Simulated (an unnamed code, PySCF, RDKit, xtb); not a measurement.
# Solving SF6, step by step

Given the formula SF6 and nothing else, which arrangement of the atoms is the most stable in the gas at 298.15 K, and what are its properties?

The funnel: GFN2-xTB relaxations, single points with a density functional, relaxations at B3LYP/6-31G*, harmonic vibrations, and a last energy at a higher level. All values are calculated.

### 1 Drawing up candidates

All bonding patterns within simple valence rules are listed by program: one Lewis structure each, at most two rings and one unusual centre or charged pair. O–O, O–halogen and N–halogen bonds and N–N–N chains are not drawn. That gives 1 candidate.

| label | SMILES | spin |
| --- | --- | --- |
| c441 | FS(F)(F)(F)(F)F | singlet |

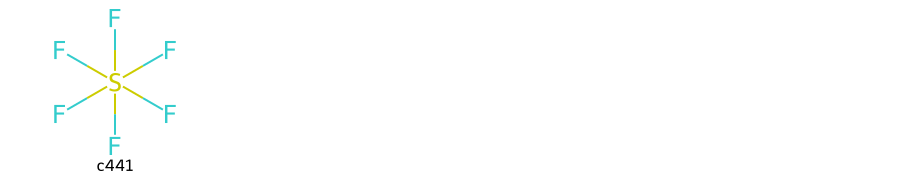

Structural formulas of the candidates.

Candidates are built by distance geometry, with a force field where one applies, in up to four conformers (letters a to d). 6 starts with atoms placed at random are added, to find patterns that the rules miss.

### 2 Search with GFN2-xTB

All 7 starts are relaxed the same way. One of them, c441a (enumerated, embedded by distance geometry and UFF), in full:

The input, start.xyz:

```xyz
7
c441a
F     -2.646559    -0.711551    -1.818671
F     -1.403095    -0.955726    -2.467490
F     -1.714497     1.869834    -1.706156
F     -1.613613     1.393639    -0.470307
F     -0.832419     1.469193    -2.142141
F     -2.147187    -0.630005    -0.207832
S     -1.343044     0.186951    -1.452402
```

Run with:

```bash
xtb start.xyz --gfn 2 --opt
```

The log of the run, cut to the lines that bear on the results:

```text
* xtb version 6.7.1
[...]
          :  # basis functions                  34          :
[...]
          :  # electrons                        48          :
[...]
          :  Hamiltonian                  GFN2-xTB          :
[...]
          :  net charge                          0          :
          :  unpaired electrons                  0          :
[...]
   *** convergence criteria satisfied after 12 iterations ***
[...]
   *** GEOMETRY OPTIMIZATION CONVERGED AFTER 31 ITERATIONS ***
[...]
   *** convergence criteria satisfied after 3 iterations ***
[...]
         ::                     SUMMARY                     ::
         :::::::::::::::::::::::::::::::::::::::::::::::::::::
         :: total energy             -31.755200224079 Eh    ::
         :: gradient norm              0.000256198164 Eh/a0 ::
         :: HOMO-LUMO gap              7.419126832361 eV    ::
         ::.................................................::
         :: SCC energy               -31.782874446602 Eh    ::
         :: -> isotropic ES           -0.061307301247 Eh    ::
         :: -> anisotropic ES         -0.011431047692 Eh    ::
         :: -> anisotropic XC         -0.020153259957 Eh    ::
         :: -> dispersion             -0.004520894964 Eh    ::
         :: repulsion energy           0.027674222524 Eh    ::
         :: add. restraining           0.000000000000 Eh    ::
         :: total charge              -0.000000000000 e     ::
         :::::::::::::::::::::::::::::::::::::::::::::::::::::
[...]
        24        2.0000           -0.5870197             -15.9736 (HOMO)
        25                         -0.3143718              -8.5545 (LUMO)
[...]
     #   Z          covCN         q      C6AA      α(0)
     1   9          0.789    -0.406    13.602     4.357
     2   9          0.789    -0.406    13.602     4.357
     3   9          0.789    -0.406    13.603     4.357
     4   9          0.789    -0.406    13.603     4.357
     5   9          0.789    -0.406    13.601     4.356
     6   9          0.789    -0.406    13.603     4.357
     7  16          4.727     2.438    73.882    14.467
[...]
     #   Z sym  total        # sym  WBO       # sym  WBO       # sym  WBO
 ---------------------------------------------------------------------------
     1   9      0.935 --     7      0.678
     2   9      0.935 --     7      0.678
     3   9      0.935 --     7      0.678
     4   9      0.935 --     7      0.678
     5   9      0.936 --     7      0.678
     6   9      0.935 --     7      0.678
     7  16      4.067 --     5      0.678     2      0.678     3      0.678
                             1      0.678     4      0.678     6      0.678
 ---------------------------------------------------------------------------
[...]
molecular dipole:
                 x           y           z       tot (Debye)
 q only:        0.001      -0.001      -0.000
   full:        0.002      -0.001      -0.000       0.005
molecular quadrupole (traceless):
[...]
          | TOTAL ENERGY              -31.755200224079 Eh   |
          | GRADIENT NORM               0.000256198164 Eh/α |
          | HOMO-LUMO GAP               7.419126832361 eV   |
           -------------------------------------------------
[...]
```

### 3 The minima found

4 of the 7 relaxations converged; 2 ended on a minimum already found. 2 distinct structures remain:

| label | start | SMILES after | spin | energy (kcal/mol) | note |
| --- | --- | --- | --- | --- | --- |
| c441a | drawn and random | FS(F)(F)(F)(F)F | singlet | 0.0 |  |
| c632 | random | [F][F].[F][S]([F])([F])[F] ‡ | singlet | 109.1 | fell apart |

‡ marks the bonded skeleton alone, with all bonds drawn single: no Lewis structure was assigned that passes a check against the bond lengths.

### 4 Single points on the low minima

A choice of the minima (the low ones first, few conformers of a pattern, up to a cap) and the lowest that fell apart get a single point at r2SCAN-D4/def2-SVP on the tight-binding geometry, and one at HF/STO-3G for comparison. The lowest singlets are also tried as triplets at the same geometry (label ending in t). The first, c441a:

The input, input.yaml:

```yaml
crystal:
  periodic: [false, false, false]
  atoms:
    - {symbol: F, position_ang: [-3.159549, -0.182810, -1.402407]}
    - {symbol: F, position_ang: [-1.358844, -0.598392, -2.685095]}
    - {symbol: F, position_ang: [-2.138077, 1.501507, -2.486942]}
    - {symbol: F, position_ang: [-1.984004, 1.348043, -0.248206]}
    - {symbol: F, position_ang: [-0.183540, 0.932528, -1.529803]}
    - {symbol: F, position_ang: [-1.205077, -0.753059, -0.446086]}
    - {symbol: S, position_ang: [-1.671322, 0.374518, -1.466461]}
basis:
  gaussian:
    orbitals: def2-SVP
scf:
  lower_state_search: "off"
hamiltonian:
  xc: r2scan
  dispersion: d4
```

Run with:

```bash
dft run input.yaml --threads 2 --pin off --max-ram 4350MiB --events-out events.jsonl --progress --plain --runs-dir runs
```

The log of the run, cut to the lines that bear on the results:

```text
Warning: RAYON_NUM_THREADS=2 ignored (pool sized by the plan → 2); use --threads N
Functional definition: r2SCAN
  name "r2SCAN"
[...]
1093 factors; their error is unknown
[...]
mean field -27109.93859061 eV, -996.2718674286 hartree, gradient 7.3e-6 eV, S^2 0.000000; 0 other end points of the search recorded, 0 dependent functions left out
reference -27109.93859281 eV, -996.2718675094 hartree; 35, 35 occupied and 67, 67 virtual orbitals, 1093 factors
Total energy: -27109.97474770 eV, -996.2731961771 hartree
Checks for a lower state left out: stability, starts, cluster_reference, orbital_swaps, neighbouring_geometries, increment
```

Wall time 1.9 s (2 threads of Arm Neoverse V1, shared host).

Relative energies in kcal/mol, each column from its lowest structure that stays in one piece:

| label | SMILES | spin | GFN2-xTB | HF/STO-3G | r2SCAN-D4/def2-SVP |
| --- | --- | --- | --- | --- | --- |
| c441a | FS(F)(F)(F)(F)F | singlet | 0.0 | 0.0 | 0.0 |
| c632 | [F][F].[F][S]([F])([F])[F] ‡ | singlet | 109.1 | -39.2 | 104.3 |
| c441at | FS(F)(F)(F)(F)F | triplet | – | – | 170.7 |

‡ marks the bonded skeleton alone, with all bonds drawn single: no Lewis structure was assigned that passes a check against the bond lengths.

### 5 Relaxing the best candidates

2 candidates are relaxed at B3LYP/6-31G* (chosen among the lowest in one piece, with other spins of them). The first, c441a:

The input, input.yaml:

```yaml
crystal:
  periodic: [false, false, false]
  atoms:
    - symbol: F
      position_ang: [-3.159549, -0.182810, -1.402407]
    - symbol: F
      position_ang: [-1.358844, -0.598392, -2.685095]
    - symbol: F
      position_ang: [-2.138077, 1.501507, -2.486942]
    - symbol: F
      position_ang: [-1.984004, 1.348043, -0.248206]
    - symbol: F
      position_ang: [-0.183540, 0.932528, -1.529803]
    - symbol: F
      position_ang: [-1.205077, -0.753059, -0.446086]
    - symbol: S
      position_ang: [-1.671322, 0.374518, -1.466461]
basis:
  gaussian: {orbitals: 6-31G_st_-spherical.json}
hamiltonian: {xc: {name: B3LYP}}
scf: {lower_state_search: off}
relax: {f_tol: 0.003}
```

The basis set 6-31G* is read from a file made from the Basis Set Exchange's data (not shown).

Run with:

```bash
dft run input.yaml --threads 2 --pin off --max-ram 4350MiB --events-out events.jsonl --progress --plain --runs-dir runs
```

The log of the run, cut to the lines that bear on the results:

```text
Warning: RAYON_NUM_THREADS=2 ignored (pool sized by the plan → 2); use --threads N
[...]
Functional definition: B3LYP
  name "B3LYP"
[...]
996 factors; integrals over basis functions are off by at most 1.8e-4 eV
[...]
mean field -27132.45538533 eV, -997.0993443721 hartree, gradient 5.7e-7 eV, S^2 0.000000; 0 other end points of the search recorded, 0 dependent functions left out
[...]
reference -27132.45552020 eV, -997.0993493286 hartree; 35, 35 occupied and 67, 67 virtual orbitals, 996 factors
relax step   1: F+E_penalty+E_count = -27132.45538533 eV  Δ(F+E_penalty+E_count) = +0.000e0 eV  max|allowed force component| = 3.773e-1 eV/Å  Δτ_max = 0.0000 Å  (13 SCF iters, accepted)
[...]
relax step   3: F+E_penalty+E_count = -27132.46756889 eV  Δ(F+E_penalty+E_count) = -4.547e-3 eV  max|allowed force component| = 5.295e-3 eV/Å  Δτ_max = 0.0063 Å  (19 SCF iters, accepted)
[...]
relax step   4: F+E_penalty+E_count = -27132.46757134 eV  Δ(F+E_penalty+E_count) = -2.453e-6 eV  max|allowed force component| = 9.448e-5 eV/Å  Δτ_max = 0.0002 Å  (12 SCF iters, accepted)
Total energy: -27132.46770602 eV, -997.0997971490 hartree
Atom 0 at    -3.169156    -0.186799    -1.402211 Å, force    -0.000000    -0.000035     0.000017 eV/Å
Atom 1 at    -1.356843    -0.604991    -2.692677 Å, force    -0.000017    -0.000046     0.000034 eV/Å
Atom 2 at    -2.140869     1.509290    -2.493331 Å, force     0.000010     0.000051     0.000051 eV/Å
Atom 3 at    -1.986129     1.354234    -0.240181 Å, force    -0.000036     0.000001     0.000003 eV/Å
Atom 4 at    -0.173821     0.936039    -1.530640 Å, force    -0.000011     0.000018    -0.000028 eV/Å
Atom 5 at    -1.202107    -0.760057    -0.439532 Å, force    -0.000041    -0.000014     0.000014 eV/Å
Atom 6 at    -1.671489     0.374619    -1.466427 Å, force     0.000094     0.000025    -0.000090 eV/Å
Dipole moment:    -0.000004    -0.000001     0.000004 e Å
Checks for a lower state left out: stability, starts, cluster_reference, orbital_swaps, neighbouring_geometries, increment
```

It took 7.8 s on 2 threads of Arm Neoverse V1, shared host.

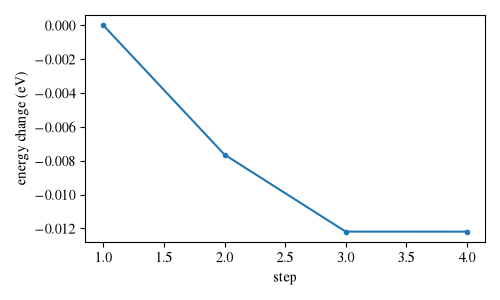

Energy along the run, all evaluated steps.

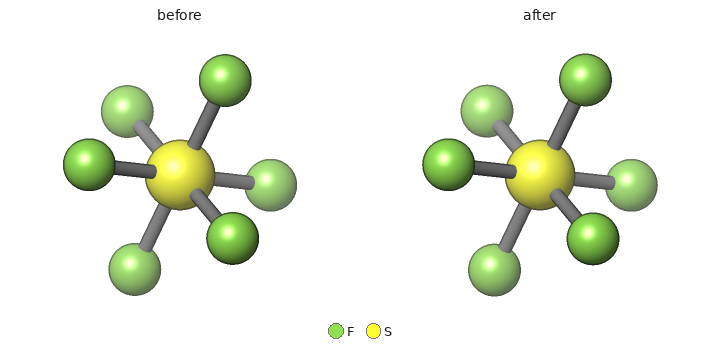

Before and after, at one scale.

After the run. Bond lengths: F1–S7 1.601 Å, F2–S7 1.601 Å, F3–S7 1.601 Å, F4–S7 1.601 Å, F5–S7 1.601 Å, F6–S7 1.601 Å. Some angles: F1–S7–F2 90.0°, F1–S7–F3 90.0°, F1–S7–F4 90.0°, F1–S7–F5 180.0°, F1–S7–F6 90.0°, F2–S7–F3 90.0°, F2–S7–F4 180.0°, F2–S7–F5 90.0°, F2–S7–F6 90.0°, F3–S7–F4 90.0°.

### 6 The relaxed candidates

| label | spin | r2SCAN-D4/def2-SVP (kcal/mol) | B3LYP/6-31G*, relaxed (kcal/mol) | time | note |
| --- | --- | --- | --- | --- | --- |
| c441a | singlet | 0.0 | 0.0 | 7.8 s |  |
| c441at | triplet | 170.7 | 92.5 | 2.7 min | fell apart ([F].[F][S]([F])([F])([F])[F] ‡) |

‡ marks the bonded skeleton alone, with all bonds drawn single: no Lewis structure was assigned that passes a check against the bond lengths.

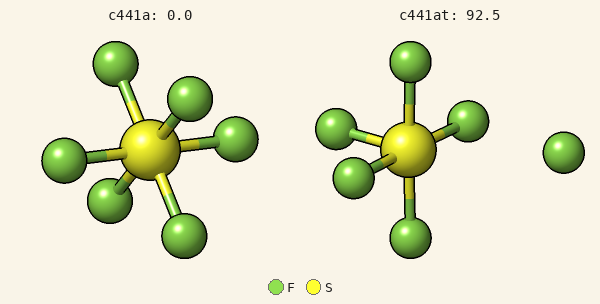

The relaxed structures, with energies at B3LYP/6-31G* in kcal/mol.

### 7 Harmonic analysis of the finalists

The lowest few in one piece go on as finalists (c441at drops out). Harmonic vibrations at B3LYP/6-31G* test each finalist and give the zero-point energy and the thermal terms. The first, c441a:

The input, input.yaml:

```yaml
crystal:
  periodic: [false, false, false]
  atoms:
    - {symbol: F, position_ang: [-3.169156, -0.186799, -1.402211]}
    - {symbol: F, position_ang: [-1.356843, -0.604991, -2.692677]}
    - {symbol: F, position_ang: [-2.140869, 1.509290, -2.493331]}
    - {symbol: F, position_ang: [-1.986129, 1.354234, -0.240181]}
    - {symbol: F, position_ang: [-0.173821, 0.936039, -1.530640]}
    - {symbol: F, position_ang: [-1.202107, -0.760057, -0.439532]}
    - {symbol: S, position_ang: [-1.671489, 0.374619, -1.466427]}
basis:
  gaussian:
    orbitals: 6-31G_st_-spherical.json
magnetization:
  spin_polarized: false
hamiltonian:
  xc: {name: B3LYP}
scf:
  lower_state_search: "off"
phonons: {}
```

The basis set 6-31G* is read from a file made from the Basis Set Exchange's data (not shown).

Run with:

```bash
dft run input.yaml --threads 2 --pin off --max-ram 4350MiB --events-out events.jsonl --progress --plain --runs-dir runs
```

The log of the run, cut to the lines that bear on the results:

```text
Warning: RAYON_NUM_THREADS=2 ignored (pool sized by the plan → 2); use --threads N
[... 2 set-up lines as earlier in the session ...]
[...]
1006 factors; integrals over basis functions are off by at most 1.8e-4 eV
[...]
mean field -27132.46758958 eV, -997.0997928700 hartree, gradient 7.4e-7 eV, S^2 0.000000; 0 other end points of the search recorded, 0 dependent functions left out
[...]
reference -27132.46772426 eV, -997.0997978193 hartree; 35, 35 occupied and 67, 67 virtual orbitals, 1006 factors
[...]
1006 factors; integrals over basis functions are off by at most 1.8e-4 eV
mean field -27132.46749887 eV, -997.0997895364 hartree, gradient 2.0e-6 eV, S^2 0.000000; 0 other end points of the search recorded, 0 dependent functions left out
[...]
reference -27132.46763355 eV, -997.0997944859 hartree; 35, 35 occupied and 67, 67 virtual orbitals, 1006 factors
[...]
Total energy: -27132.46772426 eV, -997.0997978193 hartree
Atom 0 at    -3.169156    -0.186799    -1.402211 Å, force    -0.000019    -0.000036    -0.000008 eV/Å
Atom 1 at    -1.356843    -0.604991    -2.692677 Å, force    -0.000014    -0.000049     0.000039 eV/Å
Atom 2 at    -2.140869     1.509290    -2.493331 Å, force     0.000020     0.000044     0.000043 eV/Å
Atom 3 at    -1.986129     1.354234    -0.240181 Å, force     0.000003     0.000015     0.000016 eV/Å
Atom 4 at    -0.173821     0.936039    -1.530640 Å, force     0.000018     0.000037    -0.000005 eV/Å
Atom 5 at    -1.202107    -0.760057    -0.439532 Å, force    -0.000001    -0.000018     0.000014 eV/Å
Atom 6 at    -1.671489     0.374619    -1.466427 Å, force    -0.000007     0.000007    -0.000100 eV/Å
Dipole moment:     0.000000    -0.000000     0.000004 e Å
Vibrations: 316.78 316.78 316.78 475.80 475.80 475.80 560.36 560.36 560.36 649.08 649.08 732.19 967.30 967.31 967.31 cm⁻¹, zero-point energy 0.557376 eV
Checks for a lower state left out: stability, starts, cluster_reference, orbital_swaps, neighbouring_geometries, increment
```

Wall time 76 s (2 threads of Arm Neoverse V1, shared host).

### 8 Thermal terms of the finalists

At 298.15 K and 1 atm, ideal gas, rigid rotor and harmonic oscillator:

| label | SMILES | spin | point group | lowest mode (cm⁻¹) | zero-point (kcal/mol) | G − E (kcal/mol) |
| --- | --- | --- | --- | --- | --- | --- |
| c441a | FS(F)(F)(F)(F)F | singlet | Oh | 317 | 12.9 | -4.0 |

### 9 The final energy

Single points at CCSD(T)/def2-SVP + MP2/def2-TZVPP - MP2/def2-SVP on the refined geometries decide the order.

c441a, CCSD(T)/def2-SVP:

The input, input.yaml:

```yaml
crystal:
  periodic: [false, false, false]
  atoms:
    - symbol: F
      position_ang: [-3.169156, -0.186799, -1.402211]
    - symbol: F
      position_ang: [-1.356843, -0.604991, -2.692677]
    - symbol: F
      position_ang: [-2.140869, 1.509290, -2.493331]
    - symbol: F
      position_ang: [-1.986129, 1.354234, -0.240181]
    - symbol: F
      position_ang: [-0.173821, 0.936039, -1.530640]
    - symbol: F
      position_ang: [-1.202107, -0.760057, -0.439532]
    - symbol: S
      position_ang: [-1.671489, 0.374619, -1.466427]
basis:
  gaussian:
    orbitals: def2-SVP
correlation:
  method: ccsd_t
  frozen_orbitals: {F: 1, S: 5}
```

Run with:

```bash
dft run input.yaml --threads 2 --pin off --max-ram 4350MiB --events-out events.jsonl --progress --plain --runs-dir runs
```

The log of the run, cut to the lines that bear on the results:

```text
Warning: RAYON_NUM_THREADS=2 ignored (pool sized by the plan → 2); use --threads N
Functional definition: HF
  name "HF"
[...]
938 factors; integrals over basis functions are off by at most 8.1e-4 eV
[...]
mean field -27030.77101651 eV, -993.3625127422 hartree, gradient 2.3e-6 eV, S^2 0.000000; 0 other end points of the search recorded, 0 dependent functions left out
11 core orbitals not correlated: weight in the atoms' cores, before any rotation towards them, 1.000 or more for the frozen orbitals, at most 0.000 for the correlated occupied ones
reference -27030.77101651 eV, -993.3625127422 hartree; 24, 24 occupied and 67, 67 virtual orbitals, 938 factors
second order -35.29213883 eV of doubles, -0.00000000 eV of singles
cycle   1  -34.58866997 eV  change    7.0e-1 eV  update   1.2e-1
[...]
cycle   9  -35.42528372 eV  change    1.0e-5 eV  update   5.8e-6
perturbative correction -0.70164253 eV, -0.0257848874 hartree
Total energy: -27066.89794277 eV, -994.6901527943 hartree
```

Run time: 6.6 s. Hardware: 2 threads of Arm Neoverse V1, shared host.

### 10 c441a at MP2/def2-TZVPP

The input, input.yaml:

```yaml
basis:
  gaussian:
    orbitals: def2-TZVPP
crystal:
  periodic: [false, false, false]
  atoms:
    - {symbol: F, position_ang: [-3.169156, -0.186799, -1.402211]}
    - {symbol: F, position_ang: [-1.356843, -0.604991, -2.692677]}
    - {symbol: F, position_ang: [-2.140869, 1.509290, -2.493331]}
    - {symbol: F, position_ang: [-1.986129, 1.354234, -0.240181]}
    - {symbol: F, position_ang: [-0.173821, 0.936039, -1.530640]}
    - {symbol: F, position_ang: [-1.202107, -0.760057, -0.439532]}
    - {symbol: S, position_ang: [-1.671489, 0.374619, -1.466427]}
total_charge: 0
correlation:
  method: mp2
  frozen_orbitals: {F: 1, S: 5}
```

Run with:

```bash
dft run input.yaml --threads 2 --pin off --max-ram 4350MiB --events-out events.jsonl --progress --plain --runs-dir runs
```

The log of the run:

```text
Warning: RAYON_NUM_THREADS=2 ignored (pool sized by the plan → 2); use --threads N
[... 2 set-up lines as earlier in the session ...]
  exchange = exact_x
  correlation = 0
1495 factors; integrals over basis functions are off by at most 1.3e-3 eV
mean field evaluation 1: about -27047.7967 eV, gradient 7.4e1 eV
mean field evaluation 2: about -27048.2094 eV, gradient 7.5e1 eV
mean field evaluation 4: about -27057.0406 eV, gradient 3.7e0 eV
mean field evaluation 8: about -27057.1134 eV, gradient 1.8e-1 eV
mean field -27057.11357624 eV, -994.3305839566 hartree, gradient 8.2e-6 eV, S^2 0.000000; 0 other end points of the search recorded, 0 dependent functions left out
11 core orbitals not correlated: weight in the atoms' cores, before any rotation towards them, 1.000 or more for the frozen orbitals, at most 0.000 for the correlated occupied ones
reference -27057.11357624 eV, -994.3305839566 hartree; 24, 24 occupied and 193, 193 virtual orbitals, 1495 factors
second order -47.18437948 eV of doubles, -0.00000000 eV of singles
Total energy: -27104.29795572 eV, -996.0645779197 hartree
```

Wall time 5.4 s (2 threads of Arm Neoverse V1, shared host); peak memory 0.57 GiB.

### 11 The ranking

Energies in kcal/mol from c441a; G adds the thermal terms to the CCSD(T)/def2-SVP + MP2/def2-TZVPP - MP2/def2-SVP energy. The columns left of the relaxed level are at the tight-binding geometries.

| label | SMILES | spin | GFN2-xTB | HF/STO-3G | r2SCAN-D4/def2-SVP | B3LYP/6-31G* | HF/def2-SVP | MP2/def2-SVP | CCSD(T)/def2-SVP + MP2/def2-TZVPP - MP2/def2-SVP | G | share at equilibrium | T1 |
| --- | --- | --- | --- | --- | --- | --- | --- | --- | --- | --- | --- | --- |
| c441a | FS(F)(F)(F)(F)F | singlet | 0.0 | 0.0 | 0.0 | 0.0 | 0.0 | 0.0 | 0.0 | 0.0 | 100.0 % | 0.010 |

Lowest found: c441a, `FS(F)(F)(F)(F)F`, a singlet of point group Oh. Bond lengths: F1–S7 1.601 Å, F2–S7 1.601 Å, F3–S7 1.601 Å, F4–S7 1.601 Å, F5–S7 1.601 Å, F6–S7 1.601 Å. Some angles: F1–S7–F2 90.0°, F1–S7–F3 90.0°, F1–S7–F4 90.0°, F1–S7–F5 180.0°, F1–S7–F6 90.0°, F2–S7–F3 90.0°, F2–S7–F4 180.0°, F2–S7–F5 90.0°, F2–S7–F6 90.0°, F3–S7–F4 90.0°.

```xyz
7

F    -3.1692   -0.1868   -1.4022
F    -1.3568   -0.6050   -2.6927
F    -2.1409    1.5093   -2.4933
F    -1.9861    1.3542   -0.2402
F    -0.1738    0.9360   -1.5306
F    -1.2021   -0.7601   -0.4395
S    -1.6715    0.3746   -1.4664
```

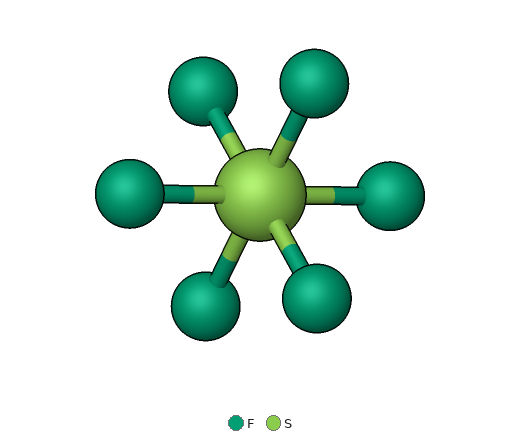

The lowest structure found, seen from a chosen angle (fluorine teal, sulfur green).

[end of part 1 of 2]
